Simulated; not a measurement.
**S2O (Disulfur monoxide) at 6 levels**

Aim: a comparison of 6 runs (HF/STO-3G, BHLYP/STO-3G, BLYP/STO-3G, SVWN5/STO-3G, r2SCAN/STO-3G, FCI/STO-3G) of S2O (Disulfur monoxide). 

The results are computed with an electronic-structure code.

53 further runs of the same task are left out: 20 that didn't finish, 33 set aside as unsound or not needed.

**Experimental background.**

The species is the bent gas-phase molecule with the atom order S–S–O; all the values are compiled ones from reference works. Its geometry comes from infrared and microwave spectroscopy and is given under several definitions of structure, which treat zero-point vibration differently and so need not coincide. The S–O distance is 1.45621 ± 0.00013 Å as the equilibrium value r_e, 1.4554 ± 0.0003 Å in the mass-dependent structure r_m^ρ, 1.4586 ± 0.0019 Å in the substitution structure r_s and 1.457 ± 0.015 Å in the effective structure r_0 [4]. These span about 0.003 Å, and the gap of 0.0008 Å between r_e and r_m^ρ exceeds their combined uncertainties. For comparison with a computed energy minimum, r_e is the appropriate S–O distance, since the other three are not defined at the minimum. The S–S distance is 1.8840 ± 0.0002 Å (r_m^ρ), 1.8852 ± 0.0022 Å (r_s) and 1.887 ± 0.012 Å (r_0) [4], three values that agree within their uncertainties. Of these, r_m^ρ is designed to approximate the equilibrium distance most closely, but the S–O results show that it can depart from r_e by more than its quoted error. The S–S–O angle depends little on the definition: it is 117.876 ± 0.004° at equilibrium, 117.89 ± 0.01° for r_m^ρ, 117.91 ± 0.17° for r_s and 118.01 ± 0.43° for r_0 [4], while another compilation gives an r_0 angle of 118° [3].

The rotational constants from rotational spectroscopy, in the A-reduction, are A = 41915.44 MHz, B = 5059.1 MHz and C = 4507.16 MHz [6]. A second compilation lists A₀ = 1.398 cm⁻¹, B₀ = 0.169 cm⁻¹ and C₀ = 0.150 cm⁻¹ for the ground vibrational level [3], and the two sets agree after conversion of units, to the digits given. With B and C close together and A much larger, the molecule is a near-prolate asymmetric top. The total electric dipole moment is 1.47 D [5]. The first ionisation energy of the SSO isomer is 10.584 ± 0.005 eV [2]. The enthalpy of formation of the ideal gas from the elements at 0 K is −12.75 ± 0.25 kcal/mol [1]. This enthalpy includes the molecule's zero-point energy, roughly 3 kcal/mol, which has to be added to a static electronic energy, with the corresponding terms for the elements, before the two are compared.

Sources

[1] a printed reference work, on enthalpies of formation of small gas molecules
[2] a printed reference work, on ionisation energies of gas-phase atoms and small molecules
[3] a printed reference work, on rotational constants and geometry of small molecules
[4] a printed reference work, on Structures of small inorganic molecules from spectroscopy
[5] a printed reference work, on electric dipole moments of small molecules
[6] a printed reference work, on rotational and centrifugal distortion constants of asymmetric rotors

This is context; the session makes no direct comparison.

**1. The molecule**

The species is S2O (3 atoms), meant as a singlet with charge 0. As SMILES, `O=S=S`. The S3–S2 distance was set to 4.774 Å, away from the relaxed value. At this shape a bond of the SMILES string is far longer than usual.

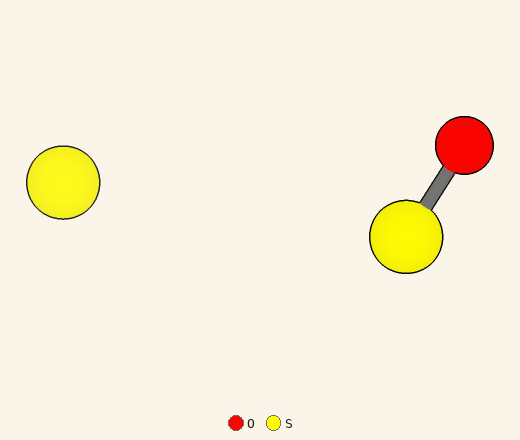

The structure, seen from a chosen angle (oxygen red, sulfur yellow).

**2. A single-point energy at HF/STO-3G (run 1)**

File in.yaml:

```yaml
crystal:
  periodic: [false, false, false]
  atoms:
    - {symbol: O, position_ang: [2.756779, 2.357400, 1.685679]}
    - {symbol: S, position_ang: [2.884879, 0.951420, 1.361859]}
    - {symbol: S, position_ang: [-0.990830, -0.985060, -0.642420]}
basis:
  gaussian:
    orbitals: STO-3G
hamiltonian:
  xc: hf
accuracy: high
```

Run with:

```console
dft run in.yaml --threads 1 --pin off --max-ram 2610MiB --events-out events.jsonl --progress --plain --runs-dir runs
```

What it wrote:

```text
Warning: RAYON_NUM_THREADS=1 ignored (pool sized by the plan → 1); use --threads N
Functional definition: HF
  name "HF"
  exchange = exact_x
  correlation = 0
359 factors; integrals over basis functions are off by at most 2.7e-8 eV
mean field evaluation 1: about -23361.6199 eV, gradient 1.4e1 eV
mean field evaluation 2: about -23361.6261 eV, gradient 1.4e1 eV
mean field evaluation 4: about -23354.3231 eV, gradient 5.7e1 eV
mean field evaluation 8: about -23399.3771 eV, gradient 1.1e0 eV
mean field evaluation 16: about -23399.3738 eV, gradient 1.1e-3 eV
mean field evaluation 32: about -23399.3757 eV, gradient 7.4e-3 eV
mean field evaluation 64: about -23399.3751 eV, gradient 1.8e-2 eV
mean field evaluation 96: about -23399.3699 eV, gradient 8.0e-2 eV
mean field evaluation 128: about -23399.3662 eV, gradient 4.1e-4 eV
mean field evaluation 160: about -23399.3750 eV, gradient 1.5e-3 eV
mean field evaluation 192: about -23399.3728 eV, gradient 5.7e-2 eV
mean field evaluation 224: about -23399.3618 eV, gradient 1.7e-2 eV
mean field evaluation 256: about -23373.5129 eV, gradient 3.3e1 eV
mean field -23399.37613272 eV, -859.9112122105 hartree, gradient 1.1e-8 eV, S^2 0.000000; 14 other end points of the search recorded, 0 dependent functions left out
reference -23399.37613272 eV, -859.9112122105 hartree; 20, 20 occupied and 3, 3 virtual orbitals, 359 factors
Total energy: -23399.37613272 eV, -859.9112122105 hartree
```

Wall time 0.66 s (1 thread of Arm Neoverse V1, shared host).

**3. A single-point energy at BHLYP/STO-3G (run 2)**

File molecule.yaml:

```yaml
crystal:
  periodic: [false, false, false]
  atoms:
    - {symbol: O, position_ang: [2.756779, 2.357400, 1.685679]}
    - {symbol: S, position_ang: [2.884879, 0.951420, 1.361859]}
    - {symbol: S, position_ang: [-0.990830, -0.985060, -0.642420]}
basis:
  gaussian:
    orbitals: STO-3G
magnetization:
  spin_polarized: false
accuracy: high
hamiltonian:
  xc: {name: BHLYP}
```

Run with:

```console
dft run molecule.yaml --threads 1 --pin off --max-ram 2610MiB --events-out events.jsonl --progress --plain --runs-dir runs
```

What it wrote:

```text
Warning: RAYON_NUM_THREADS=1 ignored (pool sized by the plan → 1); use --threads N
Functional definition: BHLYP
  name "BHLYP"
  parameter a = 0.5
  exchange = (1 - a)*b88_x + a*exact_x
  correlation = lyp_c
359 factors; integrals over basis functions are off by at most 2.7e-8 eV
mean field evaluation 1: about -23402.9516 eV, gradient 1.8e1 eV
mean field evaluation 2: about -23248.4244 eV, gradient 2.7e1 eV
mean field evaluation 4: about -23248.7218 eV, gradient 2.3e1 eV
mean field evaluation 8: about -23440.1510 eV, gradient 1.8e-2 eV
mean field evaluation 16: about -23440.1729 eV, gradient 7.9e-5 eV
mean field evaluation 32: about -23440.1740 eV, gradient 7.4e-3 eV
mean field evaluation 64: about -23440.1706 eV, gradient 3.9e-2 eV
mean field -23440.17491722 eV, -861.4105398867 hartree, gradient 2.2e-8 eV, S^2 0.000000; 7 other end points of the search recorded, 0 dependent functions left out
reference -23440.17493667 eV, -861.4105406015 hartree; 20, 20 occupied and 3, 3 virtual orbitals, 359 factors
Total energy: -23440.17493667 eV, -861.4105406015 hartree
```

It took 17 s on 1 thread of Arm Neoverse V1, shared host; peak memory 0.098 GiB.

Run 3 isn't shown in full; the table further down has it.

**4. The energy at SVWN5/STO-3G (run 4)**

File input.yaml:

```yaml
crystal:
  periodic: [false, false, false]
  atoms:
    - {symbol: O, position_ang: [2.756779, 2.357400, 1.685679]}
    - {symbol: S, position_ang: [2.884879, 0.951420, 1.361859]}
    - {symbol: S, position_ang: [-0.990830, -0.985060, -0.642420]}
basis:
  gaussian:
    orbitals: STO-3G
hamiltonian:
  xc: {name: SVWN5}
accuracy: high
```

Run with:

```console
dft run input.yaml --threads 1 --pin off --max-ram 2610MiB --events-out events.jsonl --progress --plain --runs-dir runs
```

What it wrote (excerpt; [...] marks lines left out):

```text
Warning: RAYON_NUM_THREADS=1 ignored (pool sized by the plan → 1); use --threads N
Functional definition: SVWN5
  name "SVWN5"
[...]
359 factors; integrals over basis functions are off by at most 2.7e-8 eV
[...]
mean field -23350.15752592 eV, -858.1024617722 hartree, gradient 1.3e-8 eV, S^2 0.000000; 4 other end points of the search recorded, 0 dependent functions left out
reference -23350.15752744 eV, -858.1024618281 hartree; 20, 20 occupied and 3, 3 virtual orbitals, 359 factors
Total energy: -23350.15752744 eV, -858.1024618281 hartree
```

Run time: 4.8 s. Hardware: 1 thread of Arm Neoverse V1, shared host; peak memory 0.089 GiB.

Run 5 isn't shown in full; the table further down has it.

**5. The energy at FCI/STO-3G (run 6)**

File job.yaml:

```yaml
crystal:
  periodic: [false, false, false]
  atoms:
    - {symbol: O, position_ang: [2.756779, 2.357400, 1.685679]}
    - {symbol: S, position_ang: [2.884879, 0.951420, 1.361859]}
    - {symbol: S, position_ang: [-0.990830, -0.985060, -0.642420]}
basis:
  gaussian: {orbitals: STO-3G}
correlation: {method: fci, frozen_orbitals: {O: 1, S: 5}}
accuracy: high
```

Run with:

```console
dft run job.yaml --threads 1 --pin off --max-ram 2610MiB --events-out events.jsonl --progress --plain --runs-dir runs
```

What it wrote (excerpt; [...] marks lines left out):

```text
Warning: RAYON_NUM_THREADS=1 ignored (pool sized by the plan → 1); use --threads N
[... 2 set-up lines as earlier in the session ...]
[...]
359 factors; integrals over basis functions are off by at most 2.7e-8 eV
[...]
mean field -23399.37613272 eV, -859.9112122105 hartree, gradient 1.1e-8 eV, S^2 0.000000; 20 other end points of the search recorded, 0 dependent functions left out; unrestricted orbitals would lower it
[...]
determinant -23399.37613272 eV, -859.9112122105 hartree, with singles and doubles -23403.28155559 eV, -860.0547338538 hartree
determinant -23399.37500656 eV, -859.9111708249 hartree, with singles and doubles -23403.28101960 eV, -860.0547141566 hartree
determinant -23399.37383677 eV, -859.9111278359 hartree, with singles and doubles -23403.27957228 eV, -860.0546609685 hartree
determinant -23399.36616842 eV, -859.9108460294 hartree, with singles and doubles -23403.27656964 eV, -860.0545506238 hartree
[...]
determinant -23399.37500656 eV, -859.9111708249 hartree, with singles and doubles -23403.35268960 eV, -860.0573479807 hartree
determinant -23399.37383677 eV, -859.9111278359 hartree, with singles and doubles -23403.34961866 eV, -860.0572351255 hartree
determinant -23399.36616842 eV, -859.9108460294 hartree, with singles and doubles -23403.34843081 eV, -860.0571914730 hartree
unrestricted determinant -23402.54652704 eV, -860.0277220529 hartree, S^2 2.0022
11 core orbitals not correlated: weight in the atoms' cores, before any rotation towards them, 1.000 or more for the frozen orbitals, at most 0.000 for the correlated occupied ones
reference -23399.37613272 eV, -859.9112122105 hartree; 9, 9 occupied and 3, 3 virtual orbitals, 359 factors
state -23406.23655271 eV, -860.1633279950 hartree
11 core orbitals not correlated: weight in the atoms' cores, before any rotation towards them, 1.000 or more for the frozen orbitals, at most 0.000 for the correlated occupied ones
state -23406.23654801 eV, -860.1633278225 hartree
Total energy: -23406.23655271 eV, -860.1633279950 hartree
```

Wall time 3.6 s (1 thread of Arm Neoverse V1, shared host).

**6. Overview of the runs**

```tsv
run	level	frozen core orbitals	energy (Eh)	wall time
1	HF/STO-3G	–	-859.911212	0.66 s
2	BHLYP/STO-3G	–	-861.410541	17 s
3	BLYP/STO-3G	–	-861.365709	8.4 s
4	SVWN5/STO-3G	–	-858.102462	4.8 s
5	r2SCAN/STO-3G	–	-861.385312	62 s
6	FCI/STO-3G	11	-860.163328	3.6 s
```

**7. Outcome**

| quantity | value |
| --- | --- |
| run 6: total energy | -860.16333 Eh |
| run 6: correlation energy (11 core orbitals frozen) | -252.1 mEh |

Against full CI in this basis: HF +252.1 mEh. Totals of different functionals can't be ranked against each other. In runs 1, 2, 3, 4, 5, 6 the basis is minimal, so the values are rough. In runs 1, 2, 3, 4, 5 a closed-shell determinant meets a far-stretched bond, which it describes badly. All runs together took 97 s, the longest 62 s.
